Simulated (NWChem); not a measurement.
# AsF3 (arsenic trifluoride) at 6 levels

We compute a comparison of 6 runs (HF/STO-3G, HF/3-21G, HF/def2-SVP, PBE0/def2-SVP, B3LYP/6-31G*, MP2/cc-pVDZ) of AsF3 (arsenic trifluoride). 

The results are computed with NWChem 7.3.0.

2 further runs of the same task are left out: 1 that didn't finish, 1 set aside as unsound or not needed.

**What is known from experiment.**

Arsenic trifluoride is a pyramidal molecule of C₃ᵥ symmetry. The values below are for the gas and are taken from reference works.

The As–F bond length is given as 1.706 Å [8], as 1.710 Å from electron diffraction and microwave work [7], and, in an older value, as 1.712 ± 0.005 Å [9]. The F–As–F angle is given as 95.8° [5], 95.9°, again from electron diffraction and microwave work [7], and 96.2° [6]. These values span 0.006 Å and 0.4°. A rotational constant of 0.1961011 cm⁻¹ is listed [10]; its size matches B, for rotation about an axis perpendicular to the threefold axis. Arsenic and fluorine each have a single stable isotope, so it refers to one isotopologue.

The vibrational frequencies are 738.5 cm⁻¹ for the symmetric stretch ν₁ (A₁), 336.8 cm⁻¹ for the symmetric bend ν₂ (A₁), 698.8 cm⁻¹ for the degenerate stretch ν₃ (E) and 262.0 cm⁻¹ for the degenerate bend ν₄ (E) [4]. Anharmonicity places observed stretching fundamentals below the harmonic frequencies, here by roughly 1%, which is far more than the last quoted digit.

The electric dipole moment is 2.59 ± 0.05 D [3]. In the ultraviolet photoelectron spectrum the first band, assigned to ionisation from an a₁ orbital, has a vertical energy of 13.00 eV [11].

The enthalpy of formation of the gas from the elements is −187.80 kcal/mol at 298 K and −186.82 kcal/mol at 0 K [2]. An older compilation gives −218.3 kcal/mol at 25 °C [1]; this is about 30 kcal/mol more negative than the usual value, near −188 kcal/mol, and is doubtful. Zero-point energy is greater in the molecule than in the elements from which it forms, so a static reaction energy should be more negative than the 0 K enthalpy, by roughly 2 kcal/mol.

Sources

[1] a printed reference work, on standard heats of formation of inorganic compounds
[2] a printed reference work, on standard thermochemical data for arsenic and barium compounds
[3] a printed reference work, on gas-phase electric dipole moments of inorganic molecules
[4] a printed reference work, on vibrational frequencies of pyramidal inorganic molecules and ions
[5] a printed reference work, on bond angles and electron pair repulsion in molecules
[6] a printed reference work, on shapes of AB3 molecules and bond angles
[7] a printed reference work, on gas-phase structures of small inorganic molecules
[8] a printed reference work, on bond lengths and angles of gas-phase molecules
[9] a printed reference work, on bonding and structure of organoarsenic and organoantimony compounds
[10] a printed reference work, on rotational constants and geometries of four-atomic molecules
[11] a printed reference work, on ultraviolet photoelectron ionization energies of small molecules

The runs below aren't set against these values.

**1. The molecule**

The species is AsF3 (4 atoms), meant as a singlet with charge 0. SMILES: `F[As](F)F`. Geometry: relaxed at PBE0-D4/def2-TZVP.

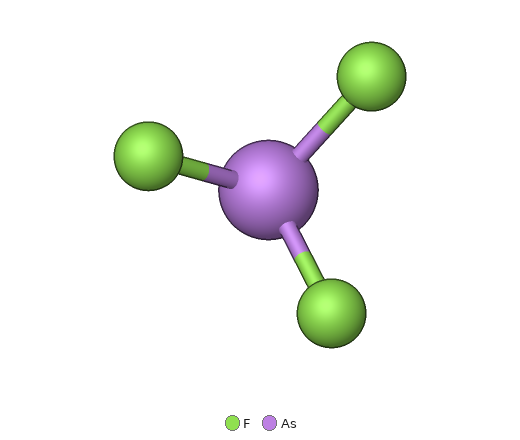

The structure, seen from a chosen angle (fluorine green, arsenic purple).

**2. Energy and gradient at HF/STO-3G (run 1)**

Input file asf3.nw:

```
start asf3
memory 2200 mb

geometry units atomic noautosym nocenter noautoz
  F   -0.84257219   0.74755676   2.57503530
  As  -0.87295898  -0.86405837  -0.23740629
  F    2.27517356  -1.63637054  -0.21304772
  F   -0.55966129   1.75287216  -2.12458129
end

basis spherical bse
  * library STO-3G
end

scf
  singlet
  rhf
  thresh 1e-08
  maxiter 80
  print medium
end

task scf gradient
```

Started as:

```console
$ nwchem asf3.nw > asf3.out
```

The program printed:

```text
[...]
  functions       =    33
[...]
  wavefunction    = RHF
[...]
         Total SCF energy =  -2503.388691045921
      One-electron energy =  -4162.235380478324
      Two-electron energy =   1333.506679272421
 Nuclear repulsion energy =    325.340010159982
        Time for solution =      2.1s
[...]
                         RHF ENERGY GRADIENTS
    atom               coordinates                        gradient
                 x          y          z           x          y          z
   1 F      -0.842572   0.747557   2.575035   -0.006829  -0.002427   0.005825
   2 As     -0.872959  -0.864058  -0.237406    0.011187   0.011062   0.003033
   3 F       2.275174  -1.636371  -0.213048    0.001698  -0.008956  -0.001812
   4 F      -0.559661   1.752872  -2.124581   -0.006057   0.000321  -0.007046
[...]
```

Run time: 3.6 s. Hardware: 1 thread of Intel Xeon Platinum 8259CL at 2.50GHz (Skylake/Cascade Lake), shared host; peak memory 0.099 GiB.

**3. Energy and forces at HF/3-21G (run 2)**

Input file struct.nw:

```
start struct
memory stack 880 mb heap 220 mb global 1100 mb

geometry units angstroms noautosym nocenter noautoz
F    -0.445870    0.395590    1.362650
As   -0.461950   -0.457240   -0.125630
F     1.203970   -0.865930   -0.112740
F    -0.296160    0.927580   -1.124280
end

basis "ao basis" spherical bse
* library 3-21G
end

scf
thresh 1e-08
maxiter 80
print medium
end

task scf gradient
```

Started as:

```console
$ nwchem struct.nw > struct.out
```

The program printed:

```text
[...]
  functions       =    49
[...]
  wavefunction    = RHF
[...]
         Total SCF energy =  -2520.228654440189
      One-electron energy =  -4166.754605247644
      Two-electron energy =   1321.185917535472
 Nuclear repulsion energy =    325.340033271983
        Time for solution =      3.8s
[...]
                         RHF ENERGY GRADIENTS
    atom               coordinates                        gradient
                 x          y          z           x          y          z
   1 F      -0.842572   0.747557   2.575035   -0.001690   0.009788   0.019861
   2 As     -0.872959  -0.864058  -0.237406   -0.019558  -0.019369  -0.005328
   3 F       2.275173  -1.636370  -0.213048    0.020890  -0.007485  -0.000342
   4 F      -0.559661   1.752872  -2.124581    0.000358   0.017067  -0.014191
[...]
```

Run time: 5.4 s. Hardware: 1 thread of Intel Xeon Platinum 8259CL at 2.50GHz (Skylake/Cascade Lake), shared host; peak memory 0.098 GiB.

Runs 3 to 5 aren't shown in full; the table further down has their settings and results.

**4. Energy and gradient at MP2/cc-pVDZ (run 6)**

Input file asf3.xyz:

```xyz
4
AsF3 mp2
F     -0.445870     0.395590     1.362650
As    -0.461950    -0.457240    -0.125630
F      1.203970    -0.865930    -0.112740
F     -0.296160     0.927580    -1.124280
```

Input file run.py:

```python
from ase.io import read
from ase.calculators.nwchem import NWChem

molecule = read('asf3.xyz')

calc = NWChem(
    label='asf3',
    theory='mp2',
    memory='2200 mb',
    basis='cc-pVDZ',
    basispar='spherical bse',
    scf={'nopen': '0', 'rhf': None, 'thresh': '1e-08', 'maxiter': '80'},
    mp2={'freeze': 'core 12', 'tight': None},
)
molecule.calc = calc

forces = molecule.get_forces()
e = molecule.get_potential_energy()
print(f"E = {e:.6f} eV")
print("forces (eV/A):")
for s, f in zip(molecule.symbols, forces):
    print(f"{s:2s} {f[0]:10.5f} {f[1]:10.5f} {f[2]:10.5f}")
```

Started as:

```console
$ export ASE_NWCHEM_COMMAND="nwchem PREFIX.nwi > PREFIX.nwo"
$ python run.py
```

The program printed:

```text
E = -68932.953292 eV
forces (eV/A):
F    -0.04721    0.41554    0.80671
As   -0.85309   -0.84378   -0.23150
F     0.86471   -0.28133   -0.00818
F     0.03558    0.70962   -0.56703
```

The calculator wrote asf3.nwi:

```
title "asf3"

permanent_dir asf3

scratch_dir asf3

start asf3

geometry units angstrom nocenter noautosym noautoz
  F  -4.4586999999999999e-01 3.9559000000000000e-01 1.3626499999999999e+00
  As -4.6195000000000003e-01 -4.5723999999999998e-01 -1.2562999999999999e-01
  F  1.2039700000000000e+00 -8.6592999999999998e-01 -1.1274000000000001e-01
  F  -2.9615999999999998e-01 9.2757999999999996e-01 -1.1242799999999999e+00
end

memory 2200 mb

basis spherical bse noprint
   * library cc-pVDZ
end

scf
  nopen 0
  rhf
  thresh 1e-08
  maxiter 80
end
mp2
  freeze core 12
  tight
end

task mp2 gradient
```

asf3.nwo:

```text
Northwest Computational Chemistry Package (NWChem) 7.3.0
             --------------------------------------------------------

           Job information
           ---------------

    nwchem branch   = 7.3.0
    use scalapack   = T
    input           = asf3.nwi
    prefix          = asf3.
    data base       = asf3/asf3.db
    status          = startup
    nproc           =        1

           Memory information
           ------------------

    heap     =     72089596 doubles =      550.0 Mbytes
    stack    =     72089601 doubles =      550.0 Mbytes
    global   =    144179200 doubles =     1100.0 Mbytes (distinct from heap & stack)
    total    =    288358397 doubles =     2200.0 Mbytes
    verify   = yes
    hardfail = no

[... 109 lines left out ...]
 1-e energy   =   -4180.926074
[... 9 lines left out ...]
 Convergence threshold     :          1.000E-08
[... 15 lines left out ...]
         Total SCF energy =  -2532.554382938423
[... 2 lines left out ...]
 Nuclear repulsion energy =    325.340033271983
[... 334 lines left out ...]
 CPHF converged to   4.0D-07 in   10 iters
[... 84 lines left out ...]
  MP2 natural orbitals output to asf3/asf3.mp2nos
[... 1 line left out ...]
                         mp2 ENERGY GRADIENTS

    atom               coordinates                        gradient
                 x          y          z           x          y          z
   1 F      -0.842572   0.747557   2.575035    0.000918  -0.008081  -0.015688
   2 As     -0.872959  -0.864058  -0.237406    0.016590   0.016409   0.004502
   3 F       2.275173  -1.636370  -0.213048   -0.016816   0.005471   0.000159
   4 F      -0.559661   1.752872  -2.124581   -0.000692  -0.013800   0.011027

                 ----------------------------------------
                 |  Time  |  1-e(secs)   |  2-e(secs)   |
                 ----------------------------------------
                 |  CPU   |       0.01   |      19.51   |
                 ----------------------------------------
                 |  WALL  |       0.01   |      19.51   |
                 ----------------------------------------
 -----------------------
 Task  times  cpu:      262.4s     wall:      262.4s
 Total times  cpu:      262.4s     wall:      262.4s
```

Run time: 4.4 min. Hardware: 1 thread of Intel Xeon Platinum 8259CL at 2.50GHz (Skylake/Cascade Lake), shared host; peak memory 0.19 GiB.

**5. Overview of the runs**

| run | level | iteration cap | module | energy (Eh) | dipole moment (D) | HOMO energy (eV) | LUMO energy (eV) | wall time |
| --- | --- | --- | --- | --- | --- | --- | --- | --- |
| 1 | HF/STO-3G | 80 | scf | -2503.388691 | 1.27 | -8.32 | 9.59 | 3.6 s |
| 2 | HF/3-21G | 80 | scf | -2520.228654 | 3.36 | -12.76 | 3.43 | 5.4 s |
| 3 | HF/def2-SVP | 80 | scf | -2532.051021 | 2.99 | -13.28 | 2.81 | 23 s |
| 4 | PBE0/def2-SVP | 100 | dft | -2534.402901 | 2.46 | – | – | 20 s |
| 5 | B3LYP/6-31G* (Cartesian functions) | 100 | dft | -2535.217173 | 2.27 | -9.27 | -0.83 | 29 s |
| 6 | MP2/cc-pVDZ | 80 | mp2 | -2533.239330 | 2.52 | -13.20 | 2.85 | 4.4 min |

**6. Outcome**

```
                                                      quantity           value
                                           run 6: total energy  -2533.23933 Eh
run 6: dipole moment (of the density that the program reports)          2.52 D
                    run 6: HOMO energy (Hartree–Fock orbitals)       -13.20 eV
                    run 6: LUMO energy (Hartree–Fock orbitals)         2.85 eV
                  run 6: HOMO–LUMO gap (Hartree–Fock orbitals)        16.05 eV
           run 6: correlation energy (12 core orbitals frozen)      -684.9 mEh
                               run 6: largest force on an atom      1.222 eV/Å
```

What this shows: The dipole moment (its size) runs from 1.27 D (HF/STO-3G) to 3.36 D (HF/3-21G). Over runs 1, 2, 3, 5 the HOMO–LUMO gap runs from 8.44 eV (B3LYP/6-31G*) to 17.91 eV (HF/STO-3G). The two ends differ in method and basis. Totals of different functionals can't be ranked against each other. In run 1 the basis is minimal, so the values are rough. All runs together took 5.8 min, the longest 4.4 min.
